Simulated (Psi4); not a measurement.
**C2H2O2 (glyoxal) at wB97X/aug-cc-pVDZ**

Aim: the vertical electron affinity of C2H2O2 (glyoxal) at wB97X/aug-cc-pVDZ, from 2 runs. 

Program for the calculation: Psi4 1.11.

2 further runs of the same task are left out: 2 set aside as unsound or not needed. Runs told in other sessions of the task aren't counted.

**What is known from experiment.**

The structural and thermochemical values given here for gaseous glyoxal are compiled in reference works.

Electron diffraction combined with ultraviolet spectroscopic data gives $r_g$ bond lengths of $1.526 \pm 0.003$ Å for C–C, $1.212 \pm 0.002$ Å for C=O and $1.132 \pm 0.008$ Å for C–H [1]. The accompanying angles are $121.2 \pm 0.2^\circ$ for C–C=O and $112.2 \pm 1.7^\circ$ for H–C–C [1].

Ultraviolet spectroscopy gives a C–H length $r_0$ of $1.109 \pm 0.008$ Å in the ground state $X\,^1A_g$ and $1.115 \pm 0.01$ Å in the excited state $A\,^1A_u$ [1]. The two states thus agree within their uncertainties. The ground-state $r_0$ is 0.023 Å shorter than $r_g$, and the different definitions probably account for much of this: $r_g$ is a thermal average of the internuclear distance, whereas $r_0$ is an effective length derived from ground-state rotational constants. Anharmonic stretching makes the C–H $r_g$ longer than the equilibrium distance by roughly 0.02 Å.

The standard enthalpy of formation of the gas from the elements is $-212$ kJ/mol [2]. A comparison with electronic energies requires thermal terms and the zero-point energy, which is roughly 90 kJ/mol for the molecule and is partly offset by that of the elements.

Sources

[1] a printed reference work, on structures of free polyatomic molecules
[2] a printed reference work, on standard thermodynamic properties of inorganic and organic substances

The runs below aren't set against these values.

## 1. The molecule

The species is C2H2O2 (6 atoms), meant as a singlet with charge 0. As SMILES, `O=CC=O`. The shape is that of a PBE0-D4/def2-TZVP optimisation. This is one conformer, not always the lowest.

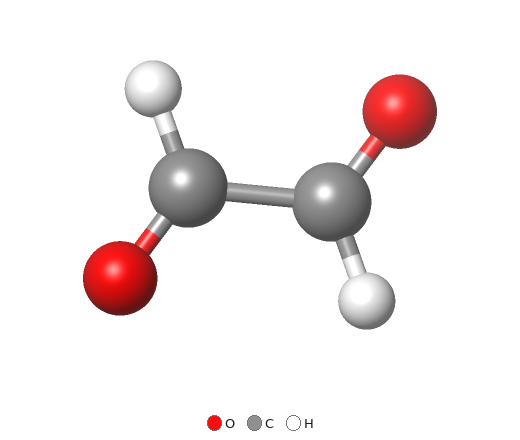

The structure, seen from a chosen angle (oxygen red, carbon grey, hydrogen white).

## 2. The energy at wB97X/aug-cc-pVDZ

Contents of job.json:

```json
{
 "schema_name": "qcschema_input",
 "schema_version": 1,
 "molecule": {
  "schema_name": "qcschema_molecule",
  "schema_version": 2,
  "symbols": ["O", "C", "C", "O", "H", "H"],
  "geometry": [2.15234136, -0.55654324, -2.37292909, 0.98870471, 0.62391198, -0.83259443, -0.98908265, -0.62381749, 0.83221649, -2.14856191, 0.5554661, 2.37657627, 1.25045067, 2.67458608, -0.49947351, -1.25383328, -2.67362232, 0.49618539],
  "molecular_charge": 0,
  "molecular_multiplicity": 1,
  "fix_symmetry": "c1"
 },
 "driver": "energy",
 "model": {
  "method": "wb97x",
  "basis": "aug-cc-pVDZ"
 },
 "keywords": {
  "puream": true,
  "e_convergence": 1e-09,
  "d_convergence": 1e-08,
  "scf_type": "pk",
  "dft_radial_points": 99,
  "dft_spherical_points": 590
 }
}
```

On the command line:

```bash
$ psi4 --qcschema job.json -n 1 --memory 2200MB
```

stdout, cut to the lines that bear on the results:

```text
[...]
  Running in c1 symmetry.
[...]
  Nuclear repulsion =  102.357929830748134
[...]
  Multiplicity = 1
[...]
  Nalpha       = 15
  Nbeta        = 15
[...]
    Number of basis functions: 110
[...]
   @RKS iter   1:  -227.67166583510746   -7.52017e-01   5.08305e-03 ADIIS/DIIS
[...]
   @RKS iter  11:  -227.79537591316389   -1.84741e-12   4.48068e-09 DIIS
[...]
    Orbital Energies [Eh]
    ---------------------
    Doubly Occupied:
       1A    -19.265096     2A    -19.265090     3A    -10.395277
       4A    -10.395113     5A     -1.236469     6A     -1.221735
       7A     -0.843828     8A     -0.730898     9A     -0.626503
      10A     -0.617868    11A     -0.580063    12A     -0.575337
      13A     -0.514752    14A     -0.447761    15A     -0.379130
[...]
  @RKS Final Energy:  -227.79537591316389
   => Energetics <=
    Nuclear Repulsion Energy =            102.3579298307481338
    One-Electron Energy =                -512.5483491529270168
    Two-Electron Energy =                 202.6959083422088952
    DFT Exchange-Correlation Energy =     -20.3008649331939246
    Empirical Dispersion Energy =           0.0000000000000000
    VV10 Nonlocal Energy =                  0.0000000000000000
    Total Energy =                       -227.7953759131638947
[...]
 Multipole Moments:
 ------------------------------------------------------------------------------------
     Multipole            Electronic (a.u.)      Nuclear  (a.u.)        Total (a.u.)
 ------------------------------------------------------------------------------------
 L = 1.  Multiply by 2.5417464519 to convert [e a0] to [Debye]
 Dipole X            :          0.0008994           -0.0025712           -0.0016718
 Dipole Y            :         -0.0002671            0.0007354            0.0004683
 Dipole Z            :          0.0008754           -0.0024899           -0.0016145
 Magnitude           :                                                    0.0023709
[...]
```

The result, in JSON:

```text
{
 "driver": "energy",
 "model": {
  "method": "wb97x",
  "basis": "aug-cc-pVDZ"
 },
 "success": true,
 "return_result": -227.7953759131639,
 "properties": {
  "calcinfo_nbasis": 110,
  "calcinfo_nmo": 110,
  "calcinfo_nalpha": 15,
  "calcinfo_nbeta": 15,
  "calcinfo_natom": 6,
  "nuclear_repulsion_energy": 102.35792983074813,
  "return_energy": -227.7953759131639,
  "scf_one_electron_energy": -512.548349152927,
  "scf_two_electron_energy": 202.6959083422089,
  "scf_xc_energy": -20.300864933193925,
  "scf_dipole_moment": [-0.0016718212606408045, 0.00046833178040484036, -0.0016145182926204371],
  "scf_total_energy": -227.7953759131639,
  "scf_iterations": 11
 }
}
```

Run time: 27 s. Hardware: 1 thread of Intel Xeon Platinum 8488C (Sapphire Rapids), shared host; peak memory 1 GiB.

## 3. The doublet anion: energy and forces at U-wB97X/aug-cc-pVDZ

Contents of run.py:

```python
import psi4

psi4.set_memory(2200000000)
psi4.set_num_threads(1)
psi4.set_output_file('c2h2o2.out', False)

m = psi4.geometry("""
-1 2
O      1.138970    -0.294510    -1.255700
C      0.523200     0.330160    -0.440590
C     -0.523400    -0.330110     0.440390
O     -1.136970     0.293940     1.257630
H      0.661710     1.415330    -0.264310
H     -0.663500    -1.414820     0.262570
symmetry c1
""")

psi4.set_options({
    'basis': 'aug-cc-pVDZ',
    'reference': 'uks',
    'puream': True,
    'e_convergence': 1e-09,
    'd_convergence': 1e-08,
    'scf_type': 'pk',
    'dft_radial_points': 99,
    'dft_spherical_points': 590,
    'maxiter': 100,
})

result = psi4.gradient('wb97x')
print('gradient / Eh bohr^-1')
print(result.np.round(6))
```

On the command line:

```bash
$ python run.py
```

c2h2o2.out, cut to the lines that bear on the results:

```text
[...]
  Running in c1 symmetry.
[...]
  Nuclear repulsion =  102.357929768459769
[...]
  Multiplicity = 2
[...]
  Nalpha       = 16
  Nbeta        = 15
[...]
    Number of basis functions: 110
[...]
   @UKS iter   1:  -227.57378646102805   -6.54138e-01   6.75942e-03 DIIS/ADIIS
[...]
   @UKS iter  13:  -227.82278379600646   -2.03499e-11   7.90131e-09 DIIS
[...]
   @S^2 Observed:                7.589308990E-01
[...]
  @UKS Final Energy:  -227.82278379600646
   => Energetics <=
    Nuclear Repulsion Energy =            102.3579297684597691
    One-Electron Energy =                -520.5866856498737434
    Two-Electron Energy =                 210.8628911416600715
    DFT Exchange-Correlation Energy =     -20.4569190562525485
    Empirical Dispersion Energy =           0.0000000000000000
    VV10 Nonlocal Energy =                  0.0000000000000000
    Total Energy =                       -227.8227837960064619
  UHF NO Occupations:
  HONO-2 :   14  A 1.9995769
  HONO-1 :   15  A 1.9964293
[...]
 Multipole Moments:
 ------------------------------------------------------------------------------------
     Multipole            Electronic (a.u.)      Nuclear  (a.u.)        Total (a.u.)
 ------------------------------------------------------------------------------------
 L = 1.  Multiply by 2.5417464519 to convert [e a0] to [Debye]
 Dipole X            :          0.0018518           -0.0025712           -0.0007194
 Dipole Y            :         -0.0005379            0.0007354            0.0001974
 Dipole Z            :          0.0017967           -0.0024899           -0.0006933
 Magnitude           :                                                    0.0010184
[...]
  -Total Gradient:
     Atom            X                  Y                   Z
    ------   -----------------  -----------------  -----------------
       1       -0.060578483349     0.042571624930     0.074727792422
       2        0.081975416327     0.003611896302    -0.083068422726
       3       -0.081849046526    -0.003650244669     0.083194820825
       4        0.060472154980    -0.042541691778    -0.074834212647
       5        0.000008058651    -0.008274765834    -0.002472609720
       6       -0.000028080509     0.008283175157     0.002452648707
[...]
```

The script printed:

```text
gradient / Eh bohr^-1
[[-6.0578e-02  4.2572e-02  7.4728e-02]
 [ 8.1975e-02  3.6120e-03 -8.3068e-02]
 [-8.1849e-02 -3.6500e-03  8.3195e-02]
 [ 6.0472e-02 -4.2542e-02 -7.4834e-02]
 [ 8.0000e-06 -8.2750e-03 -2.4730e-03]
 [-2.8000e-05  8.2830e-03  2.4530e-03]]
```

It took 55 s on 1 thread of Intel Xeon Platinum 8488C (Sapphire Rapids), shared host; peak memory 1 GiB.

## 4. Outcome

Level: wB97X/aug-cc-pVDZ.

| quantity | value |
| --- | --- |
| singlet C2H2O2: total energy | -227.79538 Eh |
| singlet C2H2O2: dipole moment | 0.01 D |
| singlet C2H2O2: HOMO energy | -10.32 eV |
| singlet C2H2O2: LUMO energy | -0.82 eV |
| singlet C2H2O2: HOMO–LUMO gap | 9.50 eV |
| doublet anion: total energy | -227.82278 Eh |
| doublet anion: HOMO energy (highest over α and β) | -0.73 eV |
| doublet anion: LUMO energy (lowest over α and β) | 4.54 eV |
| doublet anion: ⟨S²⟩ | 0.759 |
| doublet anion: largest force on an atom | 6.004 eV/Å |
| vertical electron affinity (to the doublet anion) | 0.746 eV |

**Reading.** At fixed nuclei the extra electron is bound by 0.75 eV (72.0 kJ/mol).
